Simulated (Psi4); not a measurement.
**Cu2 (SMILES [Cu][Cu]) at PBE0/def2-SVPD**

Aim: the energy change on altering one bond length of Cu2 at PBE0/def2-SVPD, from 2 runs. 

The calculation is run with Psi4 1.11.

15 further runs of the same task are left out: 15 that didn't finish.

**What is known from experiment.**

The values below describe the free Cu₂ molecule and are all taken from reference works. The spectroscopic constants refer to its ¹Σg⁺ ground state.

Supersonic beam spectroscopy, applied to dimers in a jet, gives a first ionisation potential of 7.894 ± 0.015 eV [2]. A second compilation lists 7.90 eV [1], the same within that uncertainty. The jet work also gives a harmonic stretching frequency of 266.1 cm⁻¹ [2]. Compiled spectroscopic data put ωe at 266.4 cm⁻¹ [6], while another value from gas-phase spectroscopy is 264.55 cm⁻¹ [3]. These three frequencies span just under 2 cm⁻¹.

Optical spectroscopy of the gas-phase dimer gives an equilibrium bond length of 2.220 Å [2]. A compiled distance of 4.19 a.u. [7] agrees with this to within 0.01 Å. Another compilation has 2.21 Å [6], slightly below the usual 2.22 Å and possibly truncated, so 2.220 Å is the better reference.

High-temperature mass spectrometry gives a dissociation energy D₀ of 2.04 eV, corrected to 0 K with partition functions [3]. Compiled bond energies of 46 kcal/mol [4] and 45 ± 2 kcal/mol [5] correspond to about 2.0 eV, and the mass-spectrometric result lies right at the upper limit of the range quoted for the latter. A well depth Dₑ calculated with fixed nuclei should be compared with D₀ only after subtracting the zero-point energy of the stretch, about 0.02 eV.

Thermochemical tables give a standard enthalpy of formation of 484.2 kJ/mol for the gaseous dimer [8]. This is measured from solid copper, so it combines the cost of vaporising two atoms with the energy regained when they bind, and is not itself a bond energy.

Sources

[1] a printed reference work, on ionic radii, ionisation potentials and electron affinities
[2] a printed reference work, on bond lengths and energies of transition metal dimers
[3] a printed reference work, on spectroscopic constants of transition-metal dimer molecules
[4] a printed reference work, on lone pairs, electronegativity and diatomic bond energies
[5] a printed reference work, on relativistic effects in heavy metal hydrides and dimers
[6] a printed reference work, on molecular orbitals and spectroscopic parameters of dimers
[7] a printed reference work, on real-space finite-difference calculations of diatomic molecules
[8] a printed reference work, on standard thermodynamic properties of inorganic substances

This is context; the session makes no direct comparison.

### Step 1. Starting point

Cu2: 2 atoms, total charge 0, spin state singlet. SMILES: `[Cu][Cu]`. The bond length is the measured one.

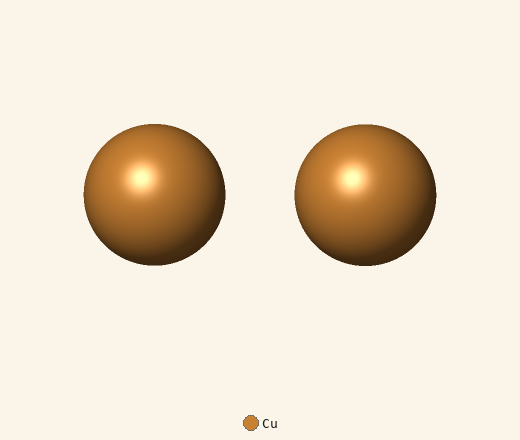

Viewed from a chosen angle; copper orange.

### Step 2. The energy at PBE0/def2-SVPD

The input, cu2.py:

```python
import psi4

psi4.set_memory(1600000000)
psi4.set_num_threads(1)
psi4.core.set_output_file('output.dat', False)

m = psi4.geometry("""
Cu     0.000000     0.000000     0.000000
Cu     0.000000     0.000000     2.219700
units angstrom
symmetry c1
no_reorient
no_com
""")

options = {'basis': 'def2-SVPD', 'puream': True, 'e_convergence': 1e-09, 'd_convergence': 1e-08, 'scf_type': 'pk', 'dft_radial_points': 99, 'dft_spherical_points': 590}
psi4.set_options(options)

energy_value = psi4.energy('pbe0')
print(f'pbe0 energy: {energy_value:.10f} Eh')
```

Command:

```sh
python cu2.py
```

output.dat, cut to the lines that bear on the results:

```text
[...]
  Running in c1 symmetry.
[...]
  Nuclear repulsion =  200.494676836270656
[...]
  Multiplicity = 1
[...]
  Nalpha       = 29
  Nbeta        = 29
[...]
    Number of basis functions: 68
[...]
   @RKS iter   1: -3276.00311181195912   -1.24169e+00   4.29271e-02 DIIS/ADIIS
[...]
   @RKS iter  12: -3280.05910933480254   -6.82121e-12   1.57414e-09 DIIS
[...]
    Orbital Energies [Eh]
    ---------------------
    Doubly Occupied:
       1A   -323.286083     2A   -323.286053     3A    -38.887161
       4A    -38.887136     5A    -34.068717     6A    -34.068717
       7A    -34.066741     8A    -34.066741     9A    -34.066722
      10A    -34.066722    11A     -4.287144    12A     -4.286433
      13A     -2.773839    14A     -2.768068    15A     -2.764751
      16A     -2.764751    17A     -2.764237    18A     -2.764237
      19A     -0.270407    20A     -0.255125    21A     -0.255125
      22A     -0.235596    23A     -0.235596    24A     -0.229151
      25A     -0.229151    26A     -0.220479    27A     -0.220479
      28A     -0.216378    29A     -0.196514
[...]
  @RKS Final Energy: -3280.05910933480254
   => Energetics <=
    Nuclear Repulsion Energy =            200.4946768362706564
    One-Electron Energy =               -4977.2902918883646635
    Two-Electron Energy =                1597.8912138018031328
    DFT Exchange-Correlation Energy =    -101.1547080845114976
    Empirical Dispersion Energy =           0.0000000000000000
    VV10 Nonlocal Energy =                  0.0000000000000000
    Total Energy =                      -3280.0591093348025424
[...]
 Multipole Moments:
 ------------------------------------------------------------------------------------
     Multipole            Electronic (a.u.)      Nuclear  (a.u.)        Total (a.u.)
 ------------------------------------------------------------------------------------
 L = 1.  Multiply by 2.5417464519 to convert [e a0] to [Debye]
 Dipole X            :          0.0000000            0.0000000            0.0000000
 Dipole Y            :         -0.0000000            0.0000000           -0.0000000
 Dipole Z            :       -121.6441273          121.6441273            0.0000000
 Magnitude           :                                                    0.0000000
[...]
```

On the terminal:

```text
pbe0 energy: -3280.0591093348 Eh
```

It took 3.9 s on 1 thread of Intel Xeon Platinum 8488C (Sapphire Rapids), shared host; peak memory 0.41 GiB.

### Step 3. The distorted shape: energy and forces at PBE0/def2-SVPD

The input, cu2.xyz:

```xyz
2
Cu2
Cu     0.000000     0.000000    -1.775800
Cu     0.000000     0.000000     2.219700
```

The input, cu2_ase.py:

```python
import numpy as np
from ase.calculators.psi4 import Psi4
from ase.io import read

mol = read('cu2.xyz')
calc = Psi4(atoms=mol, method='pbe0', basis='def2-SVPD', memory='1600MB', num_threads=1, charge=0, multiplicity=1, label='cu2')
calc.psi4.set_options({'puream': True, 'e_convergence': 1e-09, 'd_convergence': 1e-08, 'scf_type': 'pk', 'dft_radial_points': 99, 'dft_spherical_points': 590})
mol.calc = calc

forces = mol.get_forces()
print(f'energy: {mol.get_potential_energy():.6f} eV')
print('forces / eV A^-1')
print(np.round(forces, 5))
```

Command:

```sh
python cu2_ase.py
```

cu2.dat, cut to the lines that bear on the results:

```text
[...]
  Running in c1 symmetry.
[...]
  Nuclear repulsion =  111.384816461887127
[...]
  Multiplicity = 1
[...]
  Nalpha       = 29
  Nbeta        = 29
[...]
    Number of basis functions: 68
[...]
   @RKS iter   1: -3276.07724929256938   -2.12623e+00   4.17033e-02 ADIIS/DIIS
[...]
   @RKS iter  13: -3279.98143030071833   -5.00222e-12   9.03613e-10 DIIS
[...]
  @RKS Final Energy: -3279.98143030071833
   => Energetics <=
    Nuclear Repulsion Energy =            111.3848164618871266
    One-Electron Energy =               -4799.6708107293025023
    Two-Electron Energy =                1509.4561824917025206
    DFT Exchange-Correlation Energy =    -101.1516185250063131
    Empirical Dispersion Energy =           0.0000000000000000
    VV10 Nonlocal Energy =                  0.0000000000000000
    Total Energy =                      -3279.9814303007183298
[...]
 Multipole Moments:
 ------------------------------------------------------------------------------------
     Multipole            Electronic (a.u.)      Nuclear  (a.u.)        Total (a.u.)
 ------------------------------------------------------------------------------------
 L = 1.  Multiply by 2.5417464519 to convert [e a0] to [Debye]
 Dipole X            :          0.0000000            0.0000000            0.0000000
 Dipole Y            :          0.0000000            0.0000000            0.0000000
 Dipole Z            :          0.0000000            0.0000000            0.0000000
 Magnitude           :                                                    0.0000000
[...]
  -Total Gradient:
     Atom            X                  Y                   Z
    ------   -----------------  -----------------  -----------------
       1        0.000000000000    -0.000000000000    -0.016010688516
       2       -0.000000000000     0.000000000000     0.016010688515
[...]
```

The script printed:

```text
energy: -89252.840853 eV
forces / eV A^-1
[[-0.      0.      0.8233]
 [ 0.     -0.     -0.8233]]
```

Wall time 5.4 s (1 thread of Intel Xeon Platinum 8488C (Sapphire Rapids), shared host); peak memory 0.43 GiB.

### Step 4. Results

At PBE0/def2-SVPD:

| quantity | value |
| --- | --- |
| first shape: total energy | -3280.05911 Eh |
| first shape: dipole moment | 0.00 D |
| first shape: HOMO energy | -5.35 eV |
| first shape: LUMO energy | -1.82 eV |
| first shape: HOMO–LUMO gap | 3.53 eV |
| distorted shape: total energy | -3279.98143 Eh |
| distorted shape: dipole moment | 0.00 D |
| distorted shape: HOMO energy | -4.50 eV |
| distorted shape: LUMO energy | -2.84 eV |
| distorted shape: HOMO–LUMO gap | 1.66 eV |
| distorted shape: largest force on an atom | 0.823 eV/Å |
| energy change with the Cu1–Cu2 bond stretched from 2.220 to 3.995 Å | 2.114 eV |

What this shows: One bond (distorted shape) is far stretched, which a spin-restricted single reference describes badly; a broken-symmetry solution may lie lower. With the Cu1–Cu2 bond stretched from 2.220 to 3.995 Å the energy rises by 2.11 eV (204 kJ/mol). The first shape isn't relaxed at this level, so the change isn't measured from a minimum. A restricted reference can't describe the breaking bond well at this length.
